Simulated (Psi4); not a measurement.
**BCl3 (SMILES ClB(Cl)Cl): SVWN5/def2-SVPD**

What is the vertical ionisation energy of BCl3 at SVWN5/def2-SVPD? 

Program for the calculation: Psi4 1.11.

1 further run of the same task is left out (set aside as unsound or not needed).

**What is known from experiment.**

Boron trichloride is a planar, trigonal molecule (D₃h) in which three equal B–Cl σ bonds are supplemented by π donation from chlorine into the otherwise empty boron p orbital.

The bond length from gas electron diffraction is 1.742 Å [6]. An older compiled value, 1.72 ± 0.01 Å [5], is short against the modern distance of about 1.74 Å, and the diffraction value is to be preferred. Being averaged over vibration, the latter exceeds the equilibrium distance by some thousandths of an ångström, which matters at the precision quoted.

The π system and the chlorine lone pairs appear in compiled ultraviolet photoelectron data for the gas. The first ionisation, from the in-plane lone-pair orbital 1a₂′, has an adiabatic energy of 11.64 ± 0.02 eV and a vertical energy of 11.73 ± 0.01 eV [4]. For the band assigned to 1e″, the out-of-plane lone pairs, the corresponding energies are 12.19 ± 0.04 and 12.39 ± 0.02 eV [4]; this assignment is disputed, and another study gives the band to the in-plane orbital 3e′. The π-bonding orbital 1a₂″ follows at 14.22 ± 0.02 eV adiabatic and 14.42 ± 0.01 eV vertical [4]. The vertical energies are the ones to set beside a calculation that keeps the cation at the neutral geometry; the adiabatic ones call for a relaxed cation.

The strength of the bonds is reflected in the enthalpy of formation of the gas from the elements, compiled as −96.5 kcal/mol at 298 K [1, 2]. The value of −403.76 kJ/mol in another reference work [3] is the same figure in other units, so the three entries are best counted as one.

Sources

[1] a printed reference work, on thermochemical data for barium, beryllium, bismuth, boron compounds
[2] a printed reference work, on standard thermodynamic properties of inorganic and organic compounds
[3] a printed reference work, on standard thermodynamic data of inorganic and organic substances
[4] a printed reference work, on ultraviolet photoelectron ionization energies of small molecules
[5] a printed reference work, on bond lengths and angles of inorganic molecules
[6] a printed reference work, on gas-phase structures of small inorganic molecules

The runs below aren't set against these values.

### Step 1. The system as given

BCl3: 4 atoms, total charge 0, spin state singlet. SMILES: `ClB(Cl)Cl`. Geometry: relaxed at GFN2-xTB.

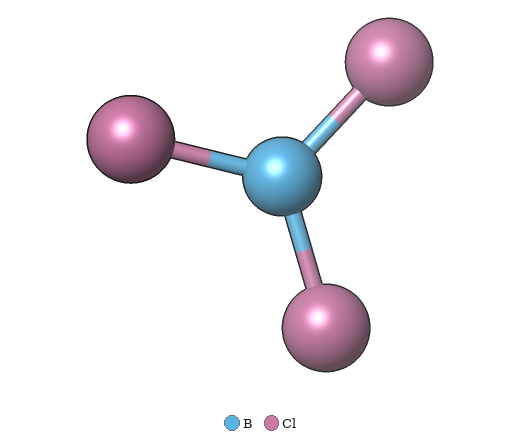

The structure, seen from a chosen angle (boron blue, chlorine pink).

### Step 2. Energy and gradient at SVWN5/def2-SVPD

File input.in:

```
memory 1600 MB

molecule system {
  0 1
  B
  Cl 1 r2
  Cl 1 r3 2 a3
  Cl 1 r4 2 a4 3 d4

  r2 = 1.721874
  r3 = 1.722801
  a3 = 120.02893
  r4 = 1.723984
  a4 = 119.996
  d4 = 179.38103
  units angstrom
  symmetry c1
}

set {
  basis def2-SVPD
  puream true
  e_convergence 1e-09
  d_convergence 1e-08
  scf_type pk
  dft_radial_points 99
  dft_spherical_points 590
}

energy_value, wavefunction = gradient('scf', dft_functional={"name": "SVWN5", "x_functionals": {"LDA_X": {}}, "c_functionals": {"LDA_C_VWN": {}}}, return_wfn=True)
```

Started as:

```sh
psi4 -i input.in -o input.out -n 1
```

input.out:

```text
[...]
  Running in c1 symmetry.
[...]
  Nuclear repulsion =  232.068637666342681
[...]
  Multiplicity = 1
[...]
  Nalpha       = 28
  Nbeta        = 28
[...]
    Number of basis functions: 101
[...]
   @RKS iter   1: -1400.31686661851541    2.45220e-01   4.33094e-03 DIIS/ADIIS
[...]
   @RKS iter  10: -1400.42651374832553   -4.13820e-11   2.25371e-09 DIIS
[...]
    Orbital Energies [Eh]
    ---------------------
    Doubly Occupied:
       1A   -100.317945     2A   -100.317819     3A   -100.317654
       4A     -9.178040     5A     -9.177898     6A     -9.177715
       7A     -7.041957     8A     -7.041826     9A     -7.041660
      10A     -7.036184    11A     -7.036049    12A     -7.035874
      13A     -7.033535    14A     -7.033402    15A     -7.033231
      16A     -6.569369    17A     -0.832248    18A     -0.784045
      19A     -0.783745    20A     -0.489176    21A     -0.429846
      22A     -0.429733    23A     -0.386588    24A     -0.324739
      25A     -0.324668    26A     -0.320692    27A     -0.320498
      28A     -0.288207
[...]
  @RKS Final Energy: -1400.42651374832553
   => Energetics <=
    Nuclear Repulsion Energy =            232.0686376663426813
    One-Electron Energy =               -2399.7865614587894925
    Two-Electron Energy =                 851.3159730209056306
    DFT Exchange-Correlation Energy =     -84.0245629767841820
    Empirical Dispersion Energy =           0.0000000000000000
    VV10 Nonlocal Energy =                  0.0000000000000000
    Total Energy =                      -1400.4265137483255330
[...]
 Multipole Moments:
 ------------------------------------------------------------------------------------
     Multipole            Electronic (a.u.)      Nuclear  (a.u.)        Total (a.u.)
 ------------------------------------------------------------------------------------
 L = 1.  Multiply by 2.5417464519 to convert [e a0] to [Debye]
 Dipole X            :         -0.0048755            0.0032380           -0.0016376
 Dipole Y            :          0.0023776           -0.0002876            0.0020900
 Dipole Z            :          0.0035285           -0.0004351            0.0030934
 Magnitude           :                                                    0.0040766
[...]
  -Total Gradient:
     Atom            X                  Y                   Z
    ------   -----------------  -----------------  -----------------
       1       -0.000674581935     0.000433375815     0.000645793466
       2        0.000251159359     0.000001526861    -0.009051223162
       3        0.000251931422    -0.007482109921     0.004323685704
       4        0.000174335200     0.007048858766     0.004073796470
[...]
```

It took 8.1 s on 1 thread of Intel Xeon 6975P-C (Granite Rapids), shared host; peak memory 0.55 GiB.

### Step 3. The doublet cation

File run.py:

```python
import psi4

psi4.set_memory(1600000000)
psi4.set_num_threads(1)
psi4.core.set_output_file('psi4.out', False)

m = psi4.geometry("""
1 2
B      0.000530     0.000400     0.004030
Cl     1.722160    -0.027500     0.011870
Cl    -0.837250     1.505610    -0.018540
Cl    -0.885440    -1.478510     0.002640
symmetry c1
no_reorient
no_com
""")

options = {'basis': 'def2-SVPD', 'reference': 'uks', 'puream': True, 'e_convergence': 1e-09, 'd_convergence': 1e-08, 'scf_type': 'pk', 'dft_radial_points': 99, 'dft_spherical_points': 590, 'maxiter': 200}
psi4.set_options(options)

result, w = psi4.gradient("scf", dft_functional={"name": "SVWN5", "x_functionals": {"LDA_X": {}}, "c_functionals": {"LDA_C_VWN": {}}}, return_wfn=True)
print('gradient / Eh bohr^-1')
print(result.np.round(6))
print(f'energy = {w.energy():.10f} Eh')
for k, v in sorted(psi4.core.scalar_variables().items()):
    print(f'{k:45s} {v:18.10f}')
```

Started as:

```sh
python run.py
```

psi4.out:

```text
[...]
  Running in c1 symmetry.
[...]
  Nuclear repulsion =  232.068676989029029
[...]
  Multiplicity = 2
[...]
  Nalpha       = 28
  Nbeta        = 27
[...]
    Number of basis functions: 101
[...]
   @UKS iter   1: -1399.96929475714478    5.92793e-01   3.08497e-03 DIIS/ADIIS
[...]
   @UKS iter  12: -1400.02205536255292   -8.18545e-12   8.89002e-09 DIIS
[...]
   @S^2 Observed:                7.509096022E-01
[...]
    Orbital Energies [Eh]
    ---------------------
    Alpha Occupied:
       1A   -100.580601     2A   -100.580587     3A   -100.580491
       4A     -9.437883     5A     -9.437873     6A     -9.437788
       7A     -7.300098     8A     -7.300089     9A     -7.300055
      10A     -7.299513    11A     -7.299500    12A     -7.299474
      13A     -7.293466    14A     -7.293450    15A     -7.293431
      16A     -6.802722    17A     -1.079206    18A     -1.032736
      19A     -1.032586    20A     -0.726274    21A     -0.669637
      22A     -0.669605    23A     -0.617438    24A     -0.574020
      25A     -0.573954    26A     -0.554351    27A     -0.554281
      28A     -0.542976
    Alpha Virtual:
[...]
  @UKS Final Energy: -1400.02205536255292
   => Energetics <=
    Nuclear Repulsion Energy =            232.0686769890290293
    One-Electron Energy =               -2385.7960904094225043
    Two-Electron Energy =                 837.3703372052543727
    DFT Exchange-Correlation Energy =     -83.6649791474137032
    Empirical Dispersion Energy =           0.0000000000000000
    VV10 Nonlocal Energy =                  0.0000000000000000
    Total Energy =                      -1400.0220553625529192
[...]
 Multipole Moments:
 ------------------------------------------------------------------------------------
     Multipole            Electronic (a.u.)      Nuclear  (a.u.)        Total (a.u.)
 ------------------------------------------------------------------------------------
 L = 1.  Multiply by 2.5417464519 to convert [e a0] to [Debye]
 Dipole X            :          0.0124537           -0.0120187            0.0004350
 Dipole Y            :          0.0093467           -0.0090707            0.0002761
 Dipole Z            :          0.0917140           -0.0913872            0.0003269
 Magnitude           :                                                    0.0006101
[...]
  -Total Gradient:
     Atom            X                  Y                   Z
    ------   -----------------  -----------------  -----------------
       1        0.000548932619     0.000363506944     0.000574608337
       2        0.000104662000     0.000014797486    -0.000190045616
       3       -0.000203660605     0.000424039232    -0.000197204921
       4       -0.000457893712    -0.000800657984    -0.000190250096
[...]
```

The script printed:

```text
gradient / Eh bohr^-1
[[ 5.49e-04  3.64e-04  5.75e-04]
 [ 1.05e-04  1.50e-05 -1.90e-04]
 [-2.04e-04  4.24e-04 -1.97e-04]
 [-4.58e-04 -8.01e-04 -1.90e-04]]
energy = -1400.0220553626 Eh
CURRENT ENERGY                                  -1400.0220553626
CURRENT REFERENCE ENERGY                        -1400.0220553626
DD SOLVATION ENERGY                                 0.0000000000
DFT FUNCTIONAL TOTAL ENERGY                     -1400.0220553626
DFT TOTAL ENERGY                                -1400.0220553626
DFT VV10 ENERGY                                     0.0000000000
DFT XC ENERGY                                     -83.6649791474
GRID ELECTRONS ALPHA                               27.9999998724
GRID ELECTRONS BETA                                26.9999998640
GRID ELECTRONS TOTAL                               54.9999997363
NUCLEAR REPULSION ENERGY                          232.0686769890
ONE-ELECTRON ENERGY                             -2385.7960904094
PCM POLARIZATION ENERGY                             0.0000000000
PE ENERGY                                           0.0000000000
SCF ITERATION ENERGY                            -1400.0220553626
SCF ITERATIONS                                     12.0000000000
SCF TOTAL ENERGY                                -1400.0220553626
TWO-ELECTRON ENERGY                               837.3703372053
XC GRID RADIAL POINTS                              99.0000000000
XC GRID SPHERICAL POINTS                          590.0000000000
XC GRID TOTAL POINTS                           223692.0000000000
```

Run time: 11 s. Hardware: 1 thread of Intel Xeon 6975P-C (Granite Rapids), shared host; peak memory 0.55 GiB.

### Step 4. Summary of results

At SVWN5/def2-SVPD:

| quantity | value |
| --- | --- |
| singlet BCl3: total energy | -1400.42651 Eh |
| singlet BCl3: dipole moment | 0.01 D |
| singlet BCl3: HOMO energy | -7.84 eV |
| singlet BCl3: LUMO energy | -2.91 eV |
| singlet BCl3: HOMO–LUMO gap | 4.93 eV |
| singlet BCl3: largest force on an atom | 0.466 eV/Å |
| doublet cation: total energy | -1400.02206 Eh |
| doublet cation: HOMO energy (highest over α and β) | -14.78 eV |
| doublet cation: LUMO energy (lowest over α and β) | -14.21 eV |
| doublet cation: ⟨S²⟩ | 0.751 |
| doublet cation: largest force on an atom | 0.048 eV/Å |
| vertical ionisation energy (to the doublet cation) | 11.006 eV |

**Reading.** The vertical ionisation energy comes to 11.01 eV (254 kcal/mol). The largest force (singlet BCl3) is 0.47 eV/Å: the shape isn't a stationary point for this species at this level. The negative HOMO energy of the first species, 7.84 eV, lies 3.16 eV below that difference.
